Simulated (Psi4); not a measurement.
**Cl2 (chlorine) at B3LYP/def2-SVP (sweep point 4)**

Aim: the vertical electron affinity of Cl2 (chlorine) at B3LYP/def2-SVP (sweep point 4), from 2 runs. Input form: a Python script.

The calculation is run with Psi4 1.11.

**Experimental background.**

Molecular chlorine, $\mathrm{Cl_2}$: measured properties

Chlorine is a diatomic gas under ordinary conditions. The values below are compiled ones from reference works and describe the gaseous molecule.

Spectroscopy gives an equilibrium bond length of $0.1989\ \mathrm{nm}$ [7]. Another compilation has $1.99\ \text{Å}$ [2], and an old value from band spectra is $1.98\ \text{Å}$ [8]. The harmonic constant of the stretching vibration is listed as $559.7\ \mathrm{cm^{-1}}$ [2]. An older spectroscopic value of $564.9\ \mathrm{cm^{-1}}$ [7] is doubtful, since it lies above the usual harmonic constant of about $560\ \mathrm{cm^{-1}}$, and the observed fundamental is lower still.

The spectroscopic dissociation energy $D_0$ is $2.481\ \mathrm{eV}$ [7]. The bond dissociation energy at $298\ \mathrm{K}$, from thermochemical data, is $58.2\ \mathrm{kcal/mol}$ [5], or about $2.5\ \mathrm{eV}$; the same figure is also tabulated simply as the bond energy [6]. The value at $298\ \mathrm{K}$ is expected to exceed $D_0$ by about $0.04\ \mathrm{eV}$, because it includes the thermal enthalpy of the atoms and the molecule. A static calculation without spin-orbit coupling should give a well deeper than $D_0$ by roughly $0.1\ \mathrm{eV}$, about one third of it from zero-point energy and the rest from the spin-orbit lowering of the two free atoms.

The first ionization energy is given as $11.48 \pm 0.01\ \mathrm{eV}$ [1] and as $11.50\ \mathrm{eV}$ [2]. For the electron affinity there are two older values, $2.44\ \mathrm{eV}$ [13] and $2.5\ \mathrm{eV}$ [12]. Both are close to the accepted adiabatic affinity of about $2.4\ \mathrm{eV}$; the vertical affinity is much smaller, as the bond lengthens considerably in the anion.

The mean polarizability volume is $4.50\ \text{Å}^3$ from molar refraction [11]. Other compiled values are $4.6 \times 10^{-30}\ \mathrm{m^3}$ [10] and an older $46.1 \times 10^{-25}\ \mathrm{cm^3}$ [9], which agree with each other at about $4.6\ \text{Å}^3$.

The molar heat capacity of the gas at constant pressure is $34.13\ \mathrm{J\,K^{-1}\,mol^{-1}}$ at $288.15\ \mathrm{K}$ and $1\ \mathrm{atm}$ [4]. At constant volume it is $6.01\ \mathrm{cal\,K^{-1}\,mol^{-1}}$ at room temperature [3], slightly below the usual value of roughly $6.1$ in the same unit.

Sources

[1] a printed reference work, on ionization potentials of molecular species
[2] a printed reference work, on atomic polarizabilities and spectroscopic constants of diatomic molecules
[3] a printed reference work, on kinetic theory and specific heats of gases
[4] a printed reference work, on heat capacities of gases and energy equipartition
[5] a printed reference work, on bond dissociation energies of gaseous molecules
[6] a printed reference work, on lone pairs, electronegativity and diatomic bond energies
[7] a printed reference work, on molecular spectroscopy data for small molecules
[8] a printed reference work, on interatomic potentials and constants of diatomic molecules
[9] a printed reference work, on high-pressure gas chromatography with supercritical mobile phases
[10] a printed reference work, on induced dipole interactions and molecular polarizabilities
[11] a printed reference work, on dipole moments and polarizabilities of small molecules
[12] a printed reference work, on ionization and excitation processes in gas plasmas
[13] a printed reference work, on molecular dipole moments, polarizabilities and electron affinities

This is context; the session makes no direct comparison.

## Step 1: The structure to begin with

Cl2: 2 atoms, total charge 0, spin state singlet. SMILES: `ClCl`. The coordinates come from a GFN2-xTB relaxation.

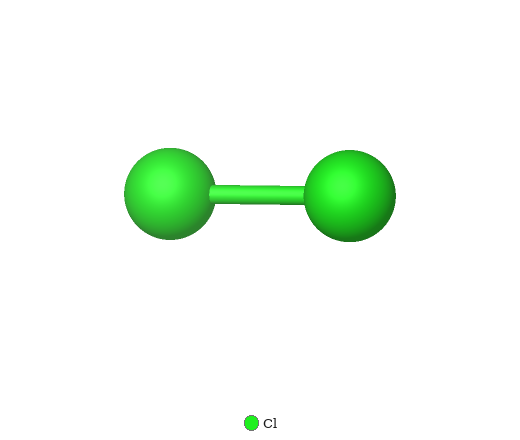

Viewed from a chosen angle; chlorine green.

## Step 2: A single-point energy at B3LYP/def2-SVP (sweep point 4)

cl2.py

```python
import psi4

psi4.set_memory(1600000000)
psi4.set_num_threads(1)
psi4.core.set_output_file('psi4.out', False)

mol = psi4.geometry("""
0 1
Cl     0.859850    -0.286310     0.440860
Cl    -0.859850     0.286310    -0.440860
units angstrom
symmetry c1
""")

psi4.set_options({
    'basis': 'def2-SVP',
    'reference': 'rks',
    'puream': True,
    'scf_type': 'pk',
    'dft_radial_points': 99,
    'dft_spherical_points': 590,
})

energy_value = psi4.energy("b3lyp")
print(f'b3lyp energy: {energy_value:.10f} Eh')
```

Command:

```bash
$ python cl2.py
```

psi4.out:

```text
[...]
  Running in c1 symmetry.
[...]
  Nuclear repulsion =   75.873834115185900
[...]
  Multiplicity = 1
[...]
  Nalpha       = 17
  Nbeta        = 17
[...]
    Number of basis functions: 36
[...]
   @RKS iter   1:  -920.08309066321715   -6.70034e-02   4.15310e-03 ADIIS/DIIS
[...]
   @RKS iter   6:  -920.09293508926680   -5.51040e-10   5.62861e-08 DIIS
[...]
    Orbital Energies [Eh]
    ---------------------
    Doubly Occupied:
       1A   -101.551265     2A   -101.551215     3A     -9.504613
       4A     -9.504570     5A     -7.277546     6A     -7.277466
       7A     -7.261512     8A     -7.261512     9A     -7.261507
      10A     -7.261507    11A     -0.927162    12A     -0.762623
      13A     -0.465611    14A     -0.399563    15A     -0.399563
      16A     -0.300574    17A     -0.300574
[...]
  @RKS Final Energy:  -920.09293508926680
   => Energetics <=
    Nuclear Repulsion Energy =             75.8738341151859004
    One-Electron Energy =               -1421.0706291309743392
    Two-Electron Energy =                 470.5999668130825171
    DFT Exchange-Correlation Energy =     -45.4961068865609448
    Empirical Dispersion Energy =           0.0000000000000000
    VV10 Nonlocal Energy =                  0.0000000000000000
    Total Energy =                       -920.0929350892668026
[...]
 Multipole Moments:
 ------------------------------------------------------------------------------------
     Multipole            Electronic (a.u.)      Nuclear  (a.u.)        Total (a.u.)
 ------------------------------------------------------------------------------------
 L = 1.  Multiply by 2.5417464519 to convert [e a0] to [Debye]
 Dipole X            :         -0.0000000            0.0000000           -0.0000000
 Dipole Y            :          0.0000000            0.0000000            0.0000000
 Dipole Z            :         -0.0000000            0.0000000           -0.0000000
 Magnitude           :                                                    0.0000000
[...]
```

The script printed:

```text
b3lyp energy: -920.0929350893 Eh
```

Wall time 4.2 s (1 thread of AMD EPYC 7R43 (Zen 3), shared host); peak memory 0.29 GiB.

## Step 3: The doublet anion

run.py

```python
import psi4

psi4.set_memory('1600 MB')
psi4.set_num_threads(1)
psi4.core.set_output_file('output.dat', False)

m = psi4.geometry("""
-1 2
Cl     0.859850    -0.286310     0.440860
Cl    -0.859850     0.286310    -0.440860
symmetry c1
""")

options = {'basis': 'def2-SVP', 'reference': 'uks', 'puream': True, 'scf_type': 'pk', 'dft_radial_points': 99, 'dft_spherical_points': 590, 'maxiter': 150}
psi4.set_options(options)

result = psi4.energy('b3lyp')
print('E =', round(result, 9))
```

Command:

```bash
$ python run.py
```

output.dat:

```text
[...]
  Running in c1 symmetry.
[...]
  Nuclear repulsion =   75.873834115185900
[...]
  Multiplicity = 2
[...]
  Nalpha       = 18
  Nbeta        = 17
[...]
    Number of basis functions: 36
[...]
   @UKS iter   1:  -920.03358608943245   -1.74988e-02   9.66321e-03 ADIIS/DIIS
[...]
   @UKS iter   6:  -920.09219448719409   -5.73496e-08   5.75964e-07 DIIS
[...]
   @S^2 Observed:                7.516236906E-01
[...]
    Orbital Energies [Eh]
    ---------------------
    Alpha Occupied:
       1A   -101.186440     2A   -101.186390     3A     -9.144199
       4A     -9.144132     5A     -6.915118     6A     -6.915046
       7A     -6.902932     8A     -6.902932     9A     -6.902918
      10A     -6.902918    11A     -0.600622    12A     -0.449525
      13A     -0.162893    14A     -0.090869    15A     -0.090869
      16A      0.007323    17A      0.007323    18A      0.120764
    Alpha Virtual:
      19A      0.690606    20A      0.794530    21A      0.869525
      22A      0.917275    23A      0.917275    24A      1.047143
      25A      1.047143    26A      1.089202    27A      1.089202
[...]
  @UKS Final Energy:  -920.09219448719409
   => Energetics <=
    Nuclear Repulsion Energy =             75.8738341151859004
    One-Electron Energy =               -1432.7107060967418874
    Two-Electron Energy =                 482.5822409589988524
    DFT Exchange-Correlation Energy =     -45.8375634646368866
    Empirical Dispersion Energy =           0.0000000000000000
    VV10 Nonlocal Energy =                  0.0000000000000000
    Total Energy =                       -920.0921944871939786
[...]
 Multipole Moments:
 ------------------------------------------------------------------------------------
     Multipole            Electronic (a.u.)      Nuclear  (a.u.)        Total (a.u.)
 ------------------------------------------------------------------------------------
 L = 1.  Multiply by 2.5417464519 to convert [e a0] to [Debye]
 Dipole X            :         -0.0000000            0.0000000           -0.0000000
 Dipole Y            :         -0.0000000            0.0000000           -0.0000000
 Dipole Z            :         -0.0000000            0.0000000           -0.0000000
 Magnitude           :                                                    0.0000000
[...]
```

Standard output:

```text
E = -920.092194487
```

It took 6.6 s on 1 thread of AMD EPYC 7R43 (Zen 3), shared host; peak memory 0.29 GiB.

## Step 4: Summary of results

Level: B3LYP/def2-SVP (sweep point 4).

| quantity | value |
| --- | --- |
| singlet Cl2: total energy | -920.09294 Eh |
| singlet Cl2: dipole moment | 0.00 D |
| singlet Cl2: HOMO energy | -8.18 eV |
| singlet Cl2: LUMO energy | -3.23 eV |
| singlet Cl2: HOMO–LUMO gap | 4.94 eV |
| doublet anion: total energy | -920.09219 Eh |
| doublet anion: HOMO energy (highest over α and β) | 3.29 eV |
| doublet anion: LUMO energy (lowest over α and β) | 6.28 eV |
| doublet anion: ⟨S²⟩ | 0.752 |
| vertical electron affinity (to the doublet anion) | -0.020 eV |

The anion lies 0.02 eV (1.9 kJ/mol) above the neutral: the electron isn't bound at this level, and such a value depends on the basis. Without diffuse functions anions come out too high. The HOMO (doublet anion) lies at positive energy, 3.29 eV; only total energies tell whether the electron is bound.
